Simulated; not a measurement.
# Zr (hcp): from the first guess to the electronic structure

What volume does Zr (hcp) take, and is it a metal or an insulator at this level? The pressure is brought towards zero step by step, and the electronic structure follows.

Method: DFT PBE, scalar-relativistic, plane waves, PAW.

**Measured values to compare with.**

A printed reference work, data compilation reports, for a bulk crystal of Zr at 298.15 K: lattice constant a 3.232 Å; lattice constant c 5.147 Å.

The results are compared with them further down.

## Step 1: The structure to begin with

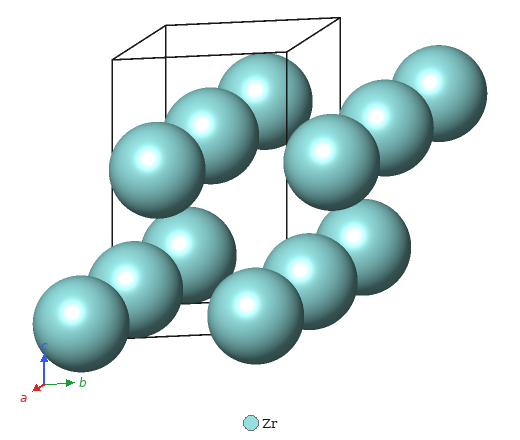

Start, viewed slightly off an axis; zirconium light teal. 3×2×1 cells are drawn.

Coordinates:

```
CELL_PARAMETERS angstrom
3.23000 0.00000 0.00000
-1.61500 2.79726 0.00000
0.00000 0.00000 5.14539
ATOMIC_POSITIONS crystal
Zr 0.33333 0.66667 0.75000
Zr 0.66667 0.33333 0.25000
```

## Step 2: Relaxing cell and atoms

input.yaml reads:

```yaml
crystal:
  lattice:
    - [3.23, 0.0, 0.0]
    - [-1.615, 2.7972620542, 0.0]
    - [0.0, 0.0, 5.14539]
  atoms:
    - { symbol: Zr, position: [0.3333333333, 0.6666666667, 0.75] }
    - { symbol: Zr, position: [0.6666666667, 0.3333333333, 0.25] }
basis:
  ecutwfc: 420
  ecutrho_ratio: 4
kpoints:
  mp_grid: { grid: [16, 16, 8] }
hamiltonian:
  xc: pbe
scf:
  occupations: { method: gaussian, width: 0.05 }
output:
  forces: true
  stress: true
  eigenvalues: true
relax:
  f_tol: 0.01
  max_steps: 60
  cell: { stress_tol: 0.04 }
```

What it wrote, cut to the lines that bear on the results:

```text
Warning: RAYON_NUM_THREADS=2 ignored (pool sized by the plan → 2); use --threads N
[...]
Pseudopotentials: kind: paw
Pseudopotential: Zr, paw, valence charge 12, recommended cutoff 420 eV (normal), Zr.paw
Functional definition: PBE
[...]
Crystal: 2 atoms, lattice volume = 46.489 Å³
Basis set: ecut = 420 eV, 929 PW (Γ), exchange–correlation on 48×48×72 points (8 copies of the dense FFT grid, shifted against one another)
Bands: 16, of which v1, the nominal top of the filled ones, is band 12 counted from 1 (11 counted from 0)
Symmetry: 24 space group operations
Space group: P63/mmc (ITA 194), of the structure as read, at distance tolerance 3.6e-5 Å
k-points: 150 of 2048
[...]
SCF iter   1: F=—  HF=-8367.674220 eV  |F-HF|=—  |Δ(HF+E_count)|=         —  Δρ=3.25e-3  dr2=2.15e-3  ethr=1.77e-3  ⟨swp⟩=4.8  Hψ=10219  notcnv=0
[...]
relax step   1: F+E_penalty+E_count = -8367.67369407 eV  Δ(F+E_penalty+E_count) = +0.000e0 eV  max|allowed force component| = 1.156e-16 eV/Å  Δτ_max = 0.0000 Å  P = +0.589 GPa  Ω = 46.489 Å³  (6 SCF iters, dr2 threshold 1.00e-7 eV, accepted)
[...]
relax step   4: F+E_penalty+E_count = -8367.67423592 eV  Δ(F+E_penalty+E_count) = -1.400e-6 eV  max|allowed force component| = 3.238e-17 eV/Å  Δτ_max = 0.0000 Å  P = -0.003 GPa  Ω = 46.769 Å³  energy of the carried Pulay correction = -3.204e-5 eV  (7 SCF iters, dr2 threshold 6.28e-9 eV, accepted)
[...]
relax step   5: F+E_penalty+E_count = -8367.67426658 eV  Δ(F+E_penalty+E_count) = -3.066e-5 eV  max|allowed force component| = 2.544e-17 eV/Å  Δτ_max = 0.0000 Å  P = -0.003 GPa  Ω = 46.769 Å³  stress off target by 8.03e-3 GPa  SCF on the basis re-selected at this cell (its energy is not [...]
SCF converged after 7 iterations
Free energy (F): -8367.674267 eV
[...]
E sigma→0 (E₀):  -8367.673284 eV
Entropy (-TS):   -0.001965 eV (-0.983 meV/atom)
Fermi energy:    13.959486 eV
[...]
--- Forces (eV/Å), atoms counted from 1 ---
  atom   1  Zr     0.00000000     0.00000000     0.00000000
  atom   2  Zr    -0.00000000    -0.00000000     0.00000000
[...]
--- Stress (GPa, compression-positive) ---
       -0.007809       0.000000       0.000000
       -0.000000      -0.007809       0.000000
        0.000000       0.000000       0.008026
  P = ⅓ Tr σ = -0.0025 GPa (-0.025 kbar)
--- Band table (eV; the first three rows and the last of 150) ---
  k-point 0: bands = ["-34.8975", "-34.7468", "-13.4205", "-12.5581", "-12.5581", "-12.4319", "-12.4200", "-12.4200", "8.2938", "10.9167", "14.8008", "14.8008", "14.9228", "15.0698", "15.4842", "15.4842"]
[...]
--- Relaxed structure (4 steps of the walk, 3 accepted, 1 SCFs on fresh bases) ---
  F+E_penalty+E_count = -8367.67426658 eV   max|allowed force component| = 2.544e-17 eV/Å   (the final SCF, on the basis selected at the relaxed cell)
  cell:  # Å, volume = 46.7690 Å³
    - [3.2341304704735374, 0.0, 0.0]
    - [-1.6170652352367687, 2.8008391465834017, 0.0]
    - [0.0, 0.0, 5.163120505737912]
  atoms:
    - { symbol: Zr, position: [0.3333333333333333, 0.6666666666666666, 0.7500000000000001] }
    - { symbol: Zr, position: [0.6666666666666666, 0.3333333333333333, 0.25] }
```

Run time: 15 s. Hardware: 2 threads of an Arm CPU, shared host; peak memory 0.39 GiB.

Step by step:

| step | energy from step 1 (meV/atom) | largest force component (eV/Å) | pressure (GPa) | volume (Å³/atom) |
| --- | --- | --- | --- | --- |
| 1 | 0.0 | 0.000 | 0.59 | 23.245 |
| 2 | 0.1 | 0.000 | -0.70 | 23.556 |
| 3 | -0.3 | 0.000 | 0.02 | 23.380 |
| 4 | -0.3 | 0.000 | 0.00 | 23.384 |
| 5 | -0.3 | 0.000 | 0.00 | 23.384 |

Step 1 is the start. Step 2 was tried and not accepted. Step 5 repeats the geometry before it on a plane-wave basis chosen anew for the final cell, which leaves the energy as it was. The run keeps the 24 symmetry operations that it found, so it can't reach a distortion that breaks them.

In short: volume 23.384 Å³/atom, pressure 0.00 GPa, a metal on this mesh.

## Step 3: The cell, before and after

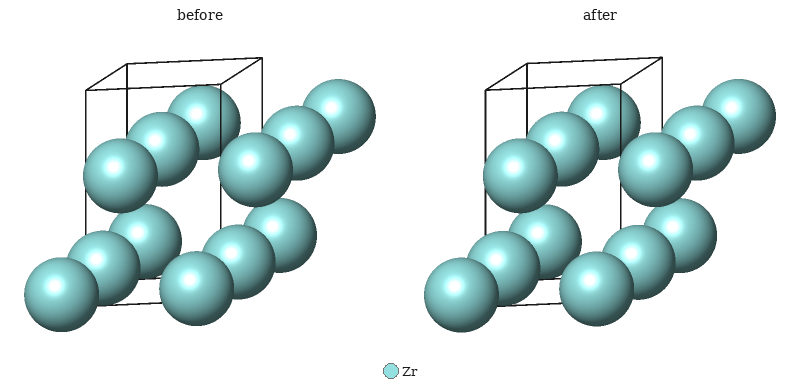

The structure before (left) and after (right), at one scale.

How the cell compares, before and after:

| cell as typed | before | after | change |
| --- | --- | --- | --- |
| a (Å) | 3.230 | 3.234 | +0.1 % |
| b (Å) | 3.230 | 3.234 | +0.1 % |
| c (Å) | 5.145 | 5.163 | +0.3 % |
| volume (Å³/atom) | 23.245 | 23.384 | +0.6 % |
| shortest distance (Å) | 3.177 | 3.186 | +0.3 % |
| space group | P6_3/mmc | P6_3/mmc | same |

## Step 4: Bands and density of states at the final cell

input.yaml reads:

```yaml
crystal:
  lattice:
    - [3.2341304705, 0.0, 0.0]
    - [-1.6170652352, 2.8008391466, 0.0]
    - [0.0, 0.0, 5.1631205057]
  atoms:
    - { symbol: Zr, position: [0.3333333333, 0.6666666667, 0.75] }
    - { symbol: Zr, position: [0.6666666667, 0.3333333333, 0.25] }
basis:
  ecutwfc: 420
  ecutrho_ratio: 4
kpoints:
  mp_grid: { grid: [16, 16, 8] }
  band_path:
    path:
      - [[0.0, 0.0, 0.0], [0.5, 0.0, 0.0], [0.33333333, 0.33333333, 0.0], [0.0, 0.0, 0.0], [0.0, 0.0, 0.5], [0.5, 0.0, 0.5], [0.33333333, 0.33333333, 0.5], [0.0, 0.0, 0.5]]
      - [[0.5, 0.0, 0.5], [0.5, 0.0, 0.0]]
      - [[0.33333333, 0.33333333, 0.5], [0.33333333, 0.33333333, 0.0]]
    npoints: 14
hamiltonian:
  xc: pbe
scf:
  occupations: { method: gaussian, width: 0.05 }
  n_extra_bands: 13
output:
  forces: true
  stress: true
  eigenvalues: true
  populations: true
  dos: { projected: true, de: 0.02, nscf_kmesh: { grid: [24, 24, 12] } }
  bader: true
```

What it wrote, cut to the lines that bear on the results:

```text
Warning: RAYON_NUM_THREADS=2 ignored (pool sized by the plan → 2); use --threads N
scf.n_extra_bands = 13 over 12 filled bands (N_el = 24.0): the run solves 25 bands
[...]
[... 3 set-up lines as earlier in the session ...]
[...]
Crystal: 2 atoms, lattice volume = 46.769 Å³
Basis set: ecut = 420 eV, 941 PW (Γ), exchange–correlation on 48×48×72 points (8 copies of the dense FFT grid, shifted against one another)
Bands: 25, of which v1, the nominal top of the filled ones, is band 12 counted from 1 (11 counted from 0)
[... 2 set-up lines as earlier in the session ...]
k-points: 150 of 2048
[...]
SCF iter   1: F=—  HF=-8367.674738 eV  |F-HF|=—  |Δ(HF+E_count)|=         —  Δρ=3.27e-3  dr2=2.29e-3  ethr=1.77e-3  ⟨swp⟩=5.1  Hψ=15433  notcnv=0  defer=143
[...]
NSCF: frozen V_eff on 129 k-points
NSCF: frozen V_eff on 427 k-points
SCF converged after 6 iterations
Free energy (F): -8367.674267 eV
[...]
E sigma→0 (E₀):  -8367.673284 eV
Entropy (-TS):   -0.001965 eV (-0.983 meV/atom)
Fermi energy:    13.959486 eV
[...]
--- Forces (eV/Å), atoms counted from 1 ---
  atom   1  Zr     0.00000000     0.00000000     0.00000000
  atom   2  Zr    -0.00000000    -0.00000000    -0.00000000
[...]
--- Stress (GPa, compression-positive) ---
       -0.007810       0.000000       0.000000
        0.000000      -0.007810       0.000000
        0.000000       0.000000       0.008034
  P = ⅓ Tr σ = -0.0025 GPa (-0.025 kbar)
--- Band table (eV; the first three rows and the last of 150) ---
[... band rows left out ...]
[...]
--- Löwdin populations: 2 sites ---
  site symbol       q [e]
     0     Zr     11.9285
     1     Zr     11.9285
  spilling = 0.005955 (of n_electrons = 24.000000)
--- Bader charges: 2 sites ---
  site symbol  charge [e]  shift [e]
     0     Zr      0.0000     0.0000
     1     Zr      0.0000     0.0000
  estimated error of the sums over rays = 3.8e-4 e
```

Run time: 17 s. Hardware: 2 threads of an Arm CPU, shared host; peak memory 0.51 GiB.

This gives: volume 23.384 Å³/atom, pressure 0.00 GPa, metallic.

From the band file, the three levels under and over the Fermi level at the path's corners (eV, zero at the Fermi level):

| point | filled | empty |
| --- | --- | --- |
| Γ | -5.67 -3.04 | 0.84 0.84 0.96 |
| M | -2.52 -2.16 -0.24 | 0.52 0.74 1.42 |
| K | -1.37 -1.37 -1.15 | 0.23 0.23 1.76 |
| A | -3.97 -3.97 | 0.01 0.01 0.75 |
| L | -2.88 -1.08 -1.08 | 1.59 1.59 2.18 |
| H | -1.29 -0.06 -0.06 | 2.00 2.00 4.35 |

Where fewer filled levels are listed, no further ones lie within 9 eV under the Fermi level in the band file.

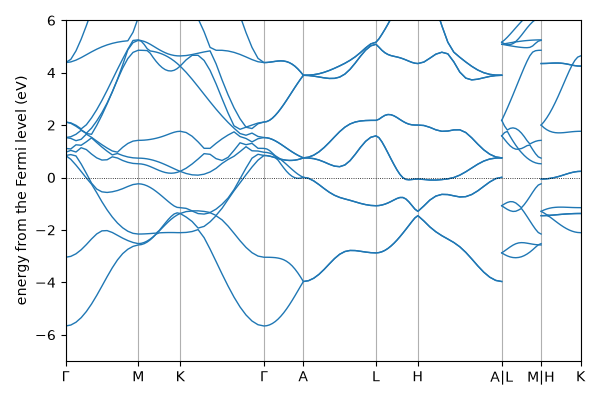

Bands along the path. Levels are joined in order of energy over 14 intervals a leg, so crossings can look like kinks. Deeper bands lie below the window.

States per cell in windows of 1 eV (zero at the Fermi level), total and by projection:

| from | to | total | Zr 4d | Zr 5s |
| --- | --- | --- | --- | --- |
| -7 | -6 | 0.00 | 0.00 | 0.00 |
| -6 | -5 | 0.06 | 0.00 | 0.05 |
| -5 | -4 | 0.24 | 0.01 | 0.21 |
| -4 | -3 | 0.56 | 0.13 | 0.40 |
| -3 | -2 | 2.24 | 1.65 | 0.53 |
| -2 | -1 | 2.34 | 2.09 | 0.17 |
| -1 | 0 | 2.46 | 2.20 | 0.14 |
| 0 | 1 | 3.36 | 3.00 | 0.17 |
| 1 | 2 | 3.03 | 2.67 | 0.14 |
| 2 | 3 | 1.50 | 1.44 | 0.02 |
| 3 | 4 | 1.66 | 1.57 | 0.05 |
| 4 | 5 | 3.25 | 3.01 | 0.13 |
| 5 | 6 | 1.60 | 1.23 | 0.20 |

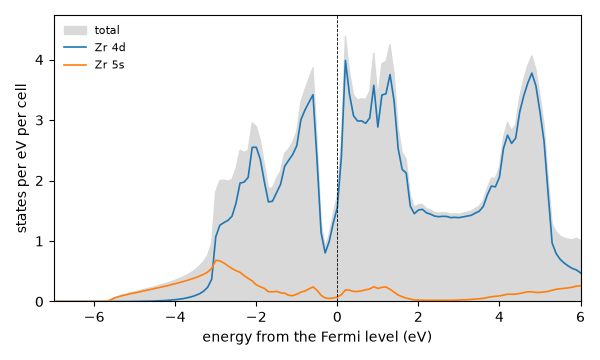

Total and projected density of states, in bins of 0.1 eV; the range shown is -7 to 6 eV.

The projection uses the shells of the potentials' files: it has no valence p orbitals on Zr, so such weight is missing from the shares.

## Step 5: Outcome

| quantity | value |
| --- | --- |
| space group | P6_3/mmc (No. 194) |
| conventional cell | a = 3.234 Å, b = 3.234 Å, c = 5.163 Å, α = 90.00°, β = 90.00°, γ = 120.00° |
| volume | 23.384 Å³/atom |
| pressure | 0.00 GPa |
| gap | none (metal) |
| states at the Fermi level | about 2.4 (mean within 0.5 eV; 1.7 at the level itself) per eV per cell |

In words: Over the one relaxation shown the cell moved from 23.24 to 23.38 Å³/atom, a change of +0.6 %, where the pressure is zero within 0.01 GPa. It comes out metallic; the largest share of the states at the Fermi level is Zr 4d (94 % of the projected weight). Measured lattice constant a of Zr: 3.232 Å (298.15 K; a printed reference work, data compilation). This calculation gives 3.234 Å (+0.1 %). The calculation is for 0 K without zero-point motion. A measured lattice constant c of Zr is 5.147 Å (298.15 K; a printed reference work, data compilation); the calculated 5.163 Å misses it by +0.3 %.
